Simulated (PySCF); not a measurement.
**One shape, several levels: MgF2 (SMILES [F][Mg][F])**

We compute a comparison of 5 runs (HF/STO-3G, HF/def2-SVP, PBE0/def2-SVP, B3LYP/6-31G*, B3LYP/6-31+G*) of MgF2. Input form: a Python script.

The results are computed with PySCF 2.14.0.

**What is known from experiment.**

All the values below are compiled ones from reference works, and they serve as general checks rather than fine tests.

The standard enthalpy of formation of the gas from the elements is given as −723.5 kJ/mol [1]. An older compiled value, −182.9 kcal/mol at 298.15 K [2], is about 40 kJ/mol more negative. The first is the better reference, since it lies close to the modern value of about −174 kcal/mol and the second does not.

The mean Mg–F bond energy is listed as 131.3 kcal/mol [5]. This is half the energy of separating the molecule into atoms, not the energy needed to remove the first fluorine. It is also an old figure, some 8 kcal/mol above what modern thermochemistry gives.

The Mg–F bond length is 177 pm in the isolated molecule [6], an older value from electron diffraction at high temperature. It is suited only to a check to within a few picometres, and thermal motion makes it longer than the calculated equilibrium distance.

Two sets of vibrational frequencies refer to molecules held in a matrix. One, listed for a linear molecule, has the symmetric stretch at 550, the bend at 249 and the antisymmetric stretch at 842 cm⁻¹ [3]. The other, listed for a bent molecule, has 477, 240 and 840 cm⁻¹ [4]. The bent geometry, the 477 cm⁻¹ assignment and the assignment of the bend have all been disputed, so the antisymmetric stretch is the most useful of the three for comparison. Anharmonicity and the interaction with the matrix both tend to place its observed band below the harmonic frequency calculated for the free molecule.

Sources

[1] a printed reference work, on thermodynamic data and electrode potentials of magnesium compounds
[2] a printed reference work, on thermodynamic tables of gaseous halides and elements
[3] a printed reference work, on vibrational frequencies of triatomic metal halide molecules
[4] a printed reference work, on vibrational frequencies of triatomic metal halides
[5] a printed reference work, on polar covalence and bond energies of gaseous halides
[6] a printed reference work, on bonding and geometry of period 3 fluorides

This is context; the session makes no direct comparison.

**1. Starting point**

The species is MgF2 (3 atoms), meant as a singlet with charge 0. As SMILES, `[F][Mg][F]`. Geometry: relaxed at PBE0-D4/def2-TZVP.

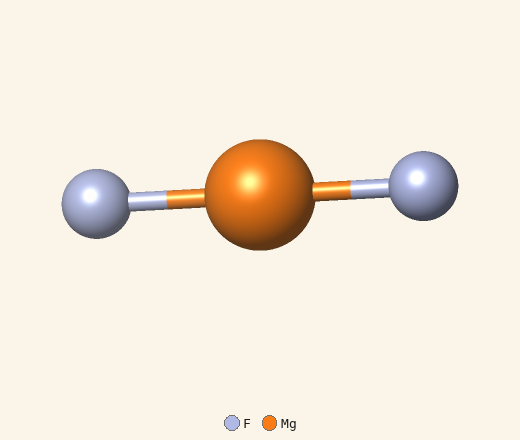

Viewed from a chosen angle; fluorine light blue, magnesium orange.

**2. Energy and forces at HF/STO-3G (run 1)**

Contents of geometry.xyz:

```xyz
3
F2Mg
F     -1.414800     0.734800    -0.700800
Mg    -0.003600    -0.021600    -0.004400
F      1.407500    -0.778000     0.691900
```

Contents of calc.py:

```python
import pyscf.grad
from pyscf import gto, scf

system = gto.M(
    atom='geometry.xyz',
    verbose=4,
    charge=0,
    max_memory=1860,
    basis='sto-3g',
)

myscf = scf.RHF(system)
myscf.conv_tol = 1e-10
myscf.kernel()
if not myscf.converged:
    myscf = myscf.newton().run(myscf.mo_coeff, myscf.mo_occ)

e_final = myscf.e_tot
print('Final energy', e_final)
grad = myscf.Gradients().kernel()
dip = myscf.dip_moment()
pop, q = myscf.mulliken_pop()
```

Started as:

```console
OMP_NUM_THREADS=1 python calc.py
```

The program printed:

```text
PySCF version 2.14.0

[... 53 lines left out ...]
converged SCF energy = -393.236452389999
Final energy -393.2364523899992
[... 9 lines left out ...]
Dipole moment(X, Y, Z, Debye):  0.00028,  0.00000,  0.00028
[... 23 lines left out ...]
charge of    2F =     -0.44100
```

Run time: 0.89 s. Hardware: 1 thread of Intel Xeon at 2.70GHz, shared host; peak memory 0.12 GiB.

**3. Energy and gradient at HF/def2-SVP (run 2)**

Contents of input.py:

```python
from pyscf import gto

molecule = gto.M(
    atom='F -1.414800 0.734800 -0.700800; Mg -0.003600 -0.021600 -0.004400; F 1.407500 -0.778000 0.691900',
    max_memory=1860,
    basis='def2-svp',
    verbose=4,
    charge=0,
    spin=0,
)

hf = molecule.RHF()
hf.conv_tol = 1e-10
hf.kernel()
if not hf.converged:
    hf = hf.newton().run(hf.mo_coeff, hf.mo_occ)

etot = hf.e_tot
print('E = %.10f Eh' % etot)
grad = hf.nuc_grad_method().kernel()
hf.analyze()
```

Started as:

```console
OMP_NUM_THREADS=1 python input.py
```

The program printed:

```text
PySCF version 2.14.0

[... 68 lines left out ...]
Nuclear Repulsion Energy =              77.741575547935497
[... 11 lines left out ...]
MO #6   energy= -2.35135547228787  occ= 2
[... 9 lines left out ...]
MO #16  energy= 0.0126672438817148 occ= 0
[... 9 lines left out ...]
MO #26  energy= 0.393675461315196  occ= 0
[... 9 lines left out ...]
MO #36  energy= 2.16233045499263   occ= 0
[... 9 lines left out ...]
MO #46  energy= 3.63658862173493   occ= 0
[... 52 lines left out ...]
Dipole moment(X, Y, Z, Debye):  0.00032,  0.00003,  0.00035
```

Run time: 2.7 s. Hardware: 1 thread of Intel Xeon at 2.70GHz, shared host; peak memory 0.12 GiB.

Runs 3 to 4 aren't shown in full; the table further down has their settings and results.

**4. Energy and forces at B3LYP/6-31+G(d) (spherical functions) (run 5)**

Contents of mol.xyz:

```xyz
3
F2Mg
F     -1.414800     0.734800    -0.700800
Mg    -0.003600    -0.021600    -0.004400
F      1.407500    -0.778000     0.691900
```

Contents of run.py:

```python
from pyscf import gto, dft

system = gto.Mole()
system.atom = 'mol.xyz'
system.max_memory = 1860
system.spin = 0
system.basis = '6-31+g*'
system.verbose = 4
system.build()

mf = dft.RKS(system)
mf.xc = 'b3lyp'
mf.conv_tol = 1e-10
mf.grids.level = 5
mf.kernel()
if not mf.converged:
    mf = mf.newton().run(mf.mo_coeff, mf.mo_occ)

energy = mf.e_tot
print(f'total energy: {energy:.8f} hartree')
grad = mf.nuc_grad_method().kernel()
mf.analyze()
```

Started as:

```console
OMP_NUM_THREADS=1 python run.py
```

The program printed:

```text
PySCF version 2.14.0

[... 85 lines left out ...]
Two-electron Energy =                  237.052581799634680
[... 13 lines left out ...]
MO #10  energy= -0.406246855999299 occ= 2
[... 11 lines left out ...]
MO #22  energy= 0.0408265188836027 occ= 0
[... 11 lines left out ...]
MO #34  energy= 0.323228622649538  occ= 0
[... 11 lines left out ...]
MO #46  energy= 1.69415164236418   occ= 0
[... 11 lines left out ...]
MO #58  energy= 2.66694249463141   occ= 0
[... 64 lines left out ...]
Dipole moment(X, Y, Z, Debye):  0.00035, -0.00000,  0.00035
```

Wall time 10 s (1 thread of Intel Xeon at 2.70GHz, shared host); peak memory 0.58 GiB.

**5. Overview of the runs**

```tsv
run	level	integration grid	Cartesian functions	energy (Eh)	dipole moment (D)	HOMO energy (eV)	LUMO energy (eV)	wall time
1	HF/STO-3G	–	no	-393.236452	0.00	-8.01	11.10	0.89 s
2	HF/def2-SVP	–	no	-398.384065	0.00	-15.44	0.34	2.7 s
3	PBE0/def2-SVP	5	no	-399.367662	0.00	-10.14	-1.78	11 s
4	B3LYP/6-31G* (Cartesian functions)	5	yes	-399.890065	0.00	-9.34	-1.89	7.8 s
5	B3LYP/6-31+G* (spherical functions)	5	no	-399.914013	0.00	-10.04	-2.19	10 s
```

**6. Results**

```
                       quantity          value
            run 5: total energy  -399.91401 Eh
           run 5: dipole moment         0.00 D
             run 5: HOMO energy      -10.04 eV
             run 5: LUMO energy       -2.19 eV
           run 5: HOMO–LUMO gap        7.85 eV
run 5: largest force on an atom     0.445 eV/Å
```

In words: The HOMO–LUMO gap runs from 7.46 eV (B3LYP/6-31G*) to 19.12 eV (HF/STO-3G). The two ends differ in method and basis. Totals of different functionals can't be ranked against each other. In run 1 the basis is minimal, so the values are rough. All runs together took 32 s, the longest 11 s.
